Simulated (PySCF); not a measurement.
# One shape, several levels: GaCl (SMILES [Cl][Ga])

Aim: a comparison of 6 runs (HF/STO-3G, HF/3-21G, HF/6-31G, HF/aug-cc-pVDZ, PBE0/6-31G*, MP2/STO-3G) of GaCl. Input form: a Python script.

The calculation is run with PySCF 2.14.0.

**Experimental background.**

Q: How long is the bond?
A: Electronic spectroscopy of the gaseous diatomic gives an equilibrium length r_e of 2.2017 Å for ⁶⁹Ga³⁵Cl in its ¹Σ ground state, as compiled in a reference work [1].

Q: What is the vibrational frequency?
A: The compiled harmonic wavenumber ω_e is 365.3 cm⁻¹ for the same isotopologue and state, also from electronic spectroscopy [1]. It is the harmonic constant, not the observed fundamental.

Q: How strong is the bond?
A: The compiled dissociation energy D₀ of ⁶⁹Ga³⁵Cl is 475 kJ/mol [1]. An older compilation gives 4.9 eV [2], which is the same within rounding. A well depth calculated without spin-orbit coupling should lie above D₀ by roughly 12 kJ/mol, about 2 from zero-point energy and 10 from the spin-orbit lowering of the separated atoms.

Q: Where does the molecule absorb in the ultraviolet?
A: Molecular absorption spectrometry of the gas uses a band at 248.2 nm [2].

Q: What are the nuclear quadrupole couplings?
A: For gallium, a compiled microwave value of e²Qq is −84.7 MHz [3]; a second compilation lists the same magnitude, without the sign, for ⁶⁹Ga [4]. It is an old value and outdated: later work gives a larger magnitude, roughly 92 MHz. For chlorine, the compiled microwave value is −20 MHz [3], also old and doubtful, since later work gives a smaller magnitude.

Sources

[1] a printed reference work, on Group 13 diatomic hydrides and halides
[2] a printed reference work, on molecular absorption spectrometry of diatomic metal halides
[3] a printed reference work, on nuclear quadrupole coupling in group III compounds
[4] a printed reference work, on nuclear quadrupole resonance data for metal compounds

The runs below aren't set against these values.

### 1 The system as given

The species is GaCl (2 atoms), meant as a singlet with charge 0. As SMILES, `[Cl][Ga]`. The coordinates come from a PBE0-D4/def2-TZVP relaxation.

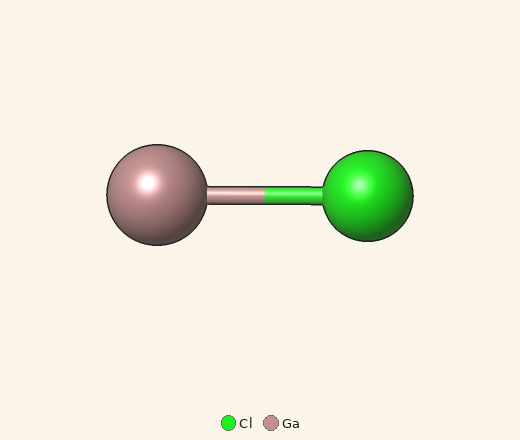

The structure, seen from a chosen angle (chlorine green, gallium pink).

### 2 Energy and gradient at HF/STO-3G (run 1)

The input, geometry.xyz:

```xyz
2

Cl     0.000000     0.000000    -0.023560
Ga     0.000000     0.000000     2.192160
```

The input, job.py:

```python
from pyscf import gto, scf

mol = gto.M(
    atom='geometry.xyz',
    basis='sto-3g',
    verbose=3,
    max_memory=1860,
)

hf = scf.RHF(mol)
hf.conv_tol = 1e-10
hf.kernel()
if not hf.converged:
    hf = hf.newton().run(hf.mo_coeff, hf.mo_occ)

etot = hf.e_tot
print('E = %.10f Eh' % etot)
grad = hf.nuc_grad_method().kernel()
hf.analyze()
```

Started as:

```console
$ OMP_NUM_THREADS=1 python job.py
```

Standard output:

```text
SCF not converged.
SCF energy = -2355.46490109117
converged SCF energy = -2355.47356067751
E = -2355.4735606775 Eh
--------------- SecondOrderRHF gradients ---------------
         x                y                z
0 Cl     0.0000000761     0.0000000544    -0.0509641119
1 Ga    -0.0000000761    -0.0000000544     0.0509641119
----------------------------------------------
**** MO energy ****
MO #1   energy= -374.557093624989  occ= 2
MO #2   energy= -103.597434291107  occ= 2
MO #3   energy= -46.6295349466225  occ= 2
MO #4   energy= -41.8477688905409  occ= 2
MO #5   energy= -41.8456523721309  occ= 2
MO #6   energy= -41.8456523013815  occ= 2
MO #7   energy= -10.2925714263434  occ= 2
MO #8   energy= -7.73506362729726  occ= 2
MO #9   energy= -7.73163566946485  occ= 2
MO #10  energy= -7.73163566847686  occ= 2
MO #11  energy= -5.75278081733529  occ= 2
MO #12  energy= -3.89546733591489  occ= 2
MO #13  energy= -3.89546730860292  occ= 2
MO #14  energy= -3.89477108090451  occ= 2
MO #15  energy= -0.961075293028061 occ= 2
MO #16  energy= -0.467137255518061 occ= 2
MO #17  energy= -0.369989196226564 occ= 2
MO #18  energy= -0.369989183655606 occ= 2
MO #19  energy= -0.300863992956768 occ= 2
MO #20  energy= -0.300863992944879 occ= 2
MO #21  energy= -0.299169047713064 occ= 2
MO #22  energy= -0.277152662979932 occ= 2
MO #23  energy= -0.277151879560848 occ= 2
MO #24  energy= -0.263096502376273 occ= 2
MO #25  energy= 0.158147283019511  occ= 0
MO #26  energy= 0.158147483068375  occ= 0
MO #27  energy= 0.344583629606481  occ= 0
 ** Mulliken atomic charges  **
charge of    0Cl =     -0.31775
charge of    1Ga =      0.31775
Dipole moment(X, Y, Z, Debye): -0.00000, -0.00000,  2.31281
```

Run time: 1.2 s. Hardware: 1 thread of AMD EPYC 7R43 (Zen 3), shared host; peak memory 0.12 GiB.

### 3 Energy and gradient at HF/3-21G (run 2)

The input, input.xyz:

```xyz
2
ClGa
Cl     0.000000     0.000000    -0.023560
Ga     0.000000     0.000000     2.192160
```

The input, input.py:

```python
import pyscf.grad
from pyscf import gto, scf

mol = gto.M(
    atom='input.xyz',
    basis='3-21g',
    charge=0,
    verbose=4,
    max_memory=1860,
)

myscf = scf.RHF(mol)
myscf.conv_tol = 1e-10
myscf.kernel()
if not myscf.converged:
    myscf = myscf.newton().run(myscf.mo_coeff, myscf.mo_occ)

e_tot = myscf.e_tot
print(f'total energy: {e_tot:.8f} hartree')
grad = myscf.Gradients().kernel()
myscf.analyze()
```

Started as:

```console
$ OMP_NUM_THREADS=1 python input.py
```

Standard output:

```text
PySCF version 2.14.0

[INPUT] num. atoms = 2
[INPUT] num. electrons = 48
[INPUT] charge = 0
[INPUT] spin (= nelec alpha-beta = 2S) = 0
[INPUT] symmetry False subgroup None
[INPUT] Mole.unit = angstrom
[INPUT] Symbol           X                Y                Z      unit          X                Y                Z       unit  Magmom
[INPUT]  1 Cl     0.000000000000   0.000000000000  -0.023560000000 AA    0.000000000000   0.000000000000  -0.044521947495 Bohr   0.0
[INPUT]  2 Ga     0.000000000000   0.000000000000   2.192160000000 AA    0.000000000000   0.000000000000   4.142582021227 Bohr   0.0

nuclear repulsion = 125.862649682649
number of shells = 17
number of NR pGTOs = 81
number of NR cGTOs = 35
basis = 3-21g
ecp = {}

[... 48 lines left out ...]
Total Energy =                       -2371.201673908543398
[... 3 lines left out ...]
Two-electron Coulomb Energy =         1163.793295874399973
[... 5 lines left out ...]
MO #3   energy= -47.944897643145   occ= 2
[... 3 lines left out ...]
MO #7   energy= -10.4592088393635  occ= 2
[... 3 lines left out ...]
MO #11  energy= -6.35088630065308  occ= 2
[... 3 lines left out ...]
MO #15  energy= -1.11409425775919  occ= 2
[... 3 lines left out ...]
MO #19  energy= -1.10395796946979  occ= 2
[... 3 lines left out ...]
MO #23  energy= -0.443482411209338 occ= 2
[... 3 lines left out ...]
MO #27  energy= 0.107397567216239  occ= 0
[... 3 lines left out ...]
MO #31  energy= 0.360132947259189  occ= 0
[... 3 lines left out ...]
MO #35  energy= 0.960697659671422  occ= 0
[... 1 line left out ...]
 ** Mulliken pop  **
pop of  0 Cl 1s           1.99999
pop of  0 Cl 2s           1.99975
pop of  0 Cl 3s           1.86646
pop of  0 Cl 4s           0.00418
pop of  0 Cl 2px          1.99995
pop of  0 Cl 2py          1.99995
pop of  0 Cl 2pz          1.99991
pop of  0 Cl 3px          1.90448
pop of  0 Cl 3py          1.90448
pop of  0 Cl 3pz          1.72076
pop of  0 Cl 4px          0.00174
pop of  0 Cl 4py          0.00174
pop of  0 Cl 4pz          0.00205
pop of  1 Ga 1s           2.00000
pop of  1 Ga 2s           1.99998
pop of  1 Ga 3s           1.99958
pop of  1 Ga 4s           1.85532
pop of  1 Ga 5s           0.02425
pop of  1 Ga 2px          1.99999
pop of  1 Ga 2py          1.99999
pop of  1 Ga 2pz          1.99999
pop of  1 Ga 3px          1.99984
pop of  1 Ga 3py          1.99984
pop of  1 Ga 3pz          1.99980
pop of  1 Ga 4px          0.09436
pop of  1 Ga 4py          0.09436
pop of  1 Ga 4pz          0.52567
pop of  1 Ga 5px          0.00010
pop of  1 Ga 5py          0.00010
pop of  1 Ga 5pz          0.00886
pop of  1 Ga 3dxy         2.00000
pop of  1 Ga 3dyz         1.99953
pop of  1 Ga 3dz^2        1.99344
pop of  1 Ga 3dxz         1.99953
pop of  1 Ga 3dx2-y2      2.00000
 ** Mulliken atomic charges  **
charge of    0Cl =     -0.40545
charge of    1Ga =      0.40545
Dipole moment(X, Y, Z, Debye): -0.00000, -0.00000,  3.30992
```

It took 1.1 s on 1 thread of AMD EPYC 7R43 (Zen 3), shared host; peak memory 0.12 GiB.

### 4 Energy and forces at HF/6-31G (run 3)

geometry.xyz: that of step 2 with these lines changed.

```diff
@@ -1,3 +1,3 @@
 2
-
+ClGa
 Cl     0.000000     0.000000    -0.023560
```

The input, job.py:

```python
from pyscf import gto

molecule = gto.M(
    atom='geometry.xyz',
    verbose=3,
    spin=0,
    basis='6-31g',
    max_memory=1860,
)

mf = molecule.RHF()
mf.conv_tol = 1e-10
mf.kernel()
if not mf.converged:
    mf = mf.newton().run(mf.mo_coeff, mf.mo_occ)

e_final = mf.e_tot
print('Final energy', e_final)
grad = mf.nuc_grad_method().kernel()
dip = mf.dip_moment()
pop, q = mf.mulliken_pop()
```

Started as:

```console
$ OMP_NUM_THREADS=1 python job.py
```

Standard output:

```text
converged SCF energy = -2382.45844730466
Final energy -2382.4584473046625
--------------- RHF gradients ---------------
         x                y                z
0 Cl    -0.0000000000    -0.0000000000     0.0257218840
1 Ga     0.0000000000     0.0000000000    -0.0257218840
----------------------------------------------
Dipole moment(X, Y, Z, Debye): -0.00000, -0.00000,  3.44930
 ** Mulliken pop  **
pop of  0 Cl 1s           1.99972
pop of  0 Cl 2s           1.99837
pop of  0 Cl 3s           1.34171
pop of  0 Cl 4s           0.63998
pop of  0 Cl 2px          1.99414
pop of  0 Cl 2py          1.99414
pop of  0 Cl 2pz          1.99343
pop of  0 Cl 3px          1.20978
pop of  0 Cl 3py          1.20978
pop of  0 Cl 3pz          1.15251
pop of  0 Cl 4px          0.72957
pop of  0 Cl 4py          0.72957
pop of  0 Cl 4pz          0.52630
pop of  1 Ga 1s           1.99999
pop of  1 Ga 2s           1.99986
pop of  1 Ga 3s           2.00020
pop of  1 Ga 4s           1.59548
pop of  1 Ga 5s           0.36175
pop of  1 Ga 2px          1.99983
pop of  1 Ga 2py          1.99983
pop of  1 Ga 2pz          1.99983
pop of  1 Ga 3px          1.99647
pop of  1 Ga 3py          1.99647
pop of  1 Ga 3pz          1.99728
pop of  1 Ga 4px          0.05709
pop of  1 Ga 4py          0.05709
pop of  1 Ga 4pz          0.40295
pop of  1 Ga 5px          0.01351
pop of  1 Ga 5py          0.01351
pop of  1 Ga 5pz         -0.00500
pop of  1 Ga 3dxy         1.37887
pop of  1 Ga 3dyz         1.37960
pop of  1 Ga 3dz^2        1.37695
pop of  1 Ga 3dxz         1.37960
pop of  1 Ga 3dx2-y2      1.37887
pop of  1 Ga 4dxy         0.62113
pop of  1 Ga 4dyz         0.62002
pop of  1 Ga 4dz^2        0.61870
pop of  1 Ga 4dxz         0.62002
pop of  1 Ga 4dx2-y2      0.62113
 ** Mulliken atomic charges  **
charge of    0Cl =     -0.51901
charge of    1Ga =      0.51901
```

Wall time 3 s (1 thread of AMD EPYC 7R43 (Zen 3), shared host); peak memory 0.13 GiB.

Runs 4 to 5 aren't shown in full; the table further down has their settings and results.

### 5 Energy and forces at MP2/STO-3G (run 6)

The input, calc.py:

```python
import pyscf.grad
from pyscf import gto, mp

mol = gto.Mole()
mol.atom = '''
Cl   0.000000   0.000000  -0.023560
Ga   0.000000   0.000000   2.192160
'''
mol.basis = 'sto-3g'
mol.charge = 0
mol.spin = 0
mol.verbose = 3
mol.max_memory = 1860
mol.build()

mf = mol.RHF()
mf.conv_tol = 1e-10
mf.kernel()
if not mf.converged:
    mf = mf.newton().run(mf.mo_coeff, mf.mo_occ)

pt = mp.MP2(mf, frozen=14).run()
energy = pt.e_tot
print('E(%s) = %.9f' % ('MP2', energy))
grad = pt.Gradients().kernel()
mf.analyze()
```

Started as:

```console
$ OMP_NUM_THREADS=1 python calc.py
```

Standard output:

```text
SCF not converged.
SCF energy = -2355.46490109117
converged SCF energy = -2355.47356067751
E(RMP2) = -2355.51518414121  E_corr = -0.0416234636930452
E(SCS-RMP2) = -2355.51647261272  E_corr = -0.0429119352087087
E(MP2) = -2355.515184141
--------------- RMP2 gradients ---------------
         x                y                z
0 Cl     0.0000000131     0.0000000047    -0.0439506098
1 Ga    -0.0000000131    -0.0000000047     0.0439506098
----------------------------------------------
**** MO energy ****
MO #1   energy= -374.557093624989  occ= 2
MO #2   energy= -103.597434291107  occ= 2
MO #3   energy= -46.6295349466225  occ= 2
MO #4   energy= -41.8477688905409  occ= 2
MO #5   energy= -41.8456523721309  occ= 2
MO #6   energy= -41.8456523013815  occ= 2
MO #7   energy= -10.2925714263434  occ= 2
MO #8   energy= -7.73506362729726  occ= 2
MO #9   energy= -7.73163566946485  occ= 2
MO #10  energy= -7.73163566847686  occ= 2
MO #11  energy= -5.75278081733529  occ= 2
MO #12  energy= -3.89546733591489  occ= 2
MO #13  energy= -3.89546730860292  occ= 2
MO #14  energy= -3.89477108090451  occ= 2
MO #15  energy= -0.961075293028061 occ= 2
MO #16  energy= -0.467137255518061 occ= 2
MO #17  energy= -0.369989196226564 occ= 2
MO #18  energy= -0.369989183655606 occ= 2
MO #19  energy= -0.300863992956768 occ= 2
MO #20  energy= -0.300863992944879 occ= 2
MO #21  energy= -0.299169047713064 occ= 2
MO #22  energy= -0.277152662979932 occ= 2
MO #23  energy= -0.277151879560848 occ= 2
MO #24  energy= -0.263096502376273 occ= 2
MO #25  energy= 0.158147283019511  occ= 0
MO #26  energy= 0.158147483068375  occ= 0
MO #27  energy= 0.344583629606481  occ= 0
 ** Mulliken atomic charges  **
charge of    0Cl =     -0.31775
charge of    1Ga =      0.31775
Dipole moment(X, Y, Z, Debye): -0.00000, -0.00000,  2.31281
```

It took 1.4 s on 1 thread of AMD EPYC 7R43 (Zen 3), shared host; peak memory 0.13 GiB.

### 6 The series

```tsv
run	level	integration grid	frozen core orbitals	energy (Eh)	dipole moment (D) of the reference	HOMO energy (eV)	LUMO energy (eV)	wall time
1	HF/STO-3G	–	–	-2355.473561	2.31	-7.16	4.30	1.2 s
2	HF/3-21G	–	–	-2371.201674	3.31	-9.43	0.71	1.1 s
3	HF/6-31G	–	–	-2382.458447	3.45	-9.61	0.61	3 s
4	HF/aug-cc-pVDZ	–	–	-2382.797236	2.48	-9.62	0.42	4.2 s
5	PBE0/6-31G* (spherical functions)	5	–	-2384.418394	2.37	-7.55	-1.73	6.6 s
6	MP2/STO-3G	–	14	-2355.515184	2.31	-7.16	4.30	1.4 s
```

### 7 What came out

| quantity | value |
| --- | --- |
| run 6: total energy | -2355.51518 Eh |
| run 6: dipole moment (Hartree–Fock density) | 2.31 D |
| run 6: HOMO energy (Hartree–Fock orbitals) | -7.16 eV |
| run 6: LUMO energy (Hartree–Fock orbitals) | 4.30 eV |
| run 6: HOMO–LUMO gap (Hartree–Fock orbitals) | 11.46 eV |
| run 6: correlation energy (14 core orbitals frozen) | -41.6 mEh |
| run 6: largest force on an atom | 2.260 eV/Å |

In words: Over runs 1, 2, 3, 4, 5 the dipole moment (its size) runs from 2.31 D (HF/STO-3G) to 3.45 D (HF/6-31G). Over runs 1, 2, 3, 4, 5 the HOMO–LUMO gap runs from 5.81 eV (PBE0/6-31G*) to 11.46 eV (HF/STO-3G). The two ends differ in method and basis. In runs 1, 6 the basis is minimal, so the values are rough. All runs together took 17 s, the longest 6.6 s.
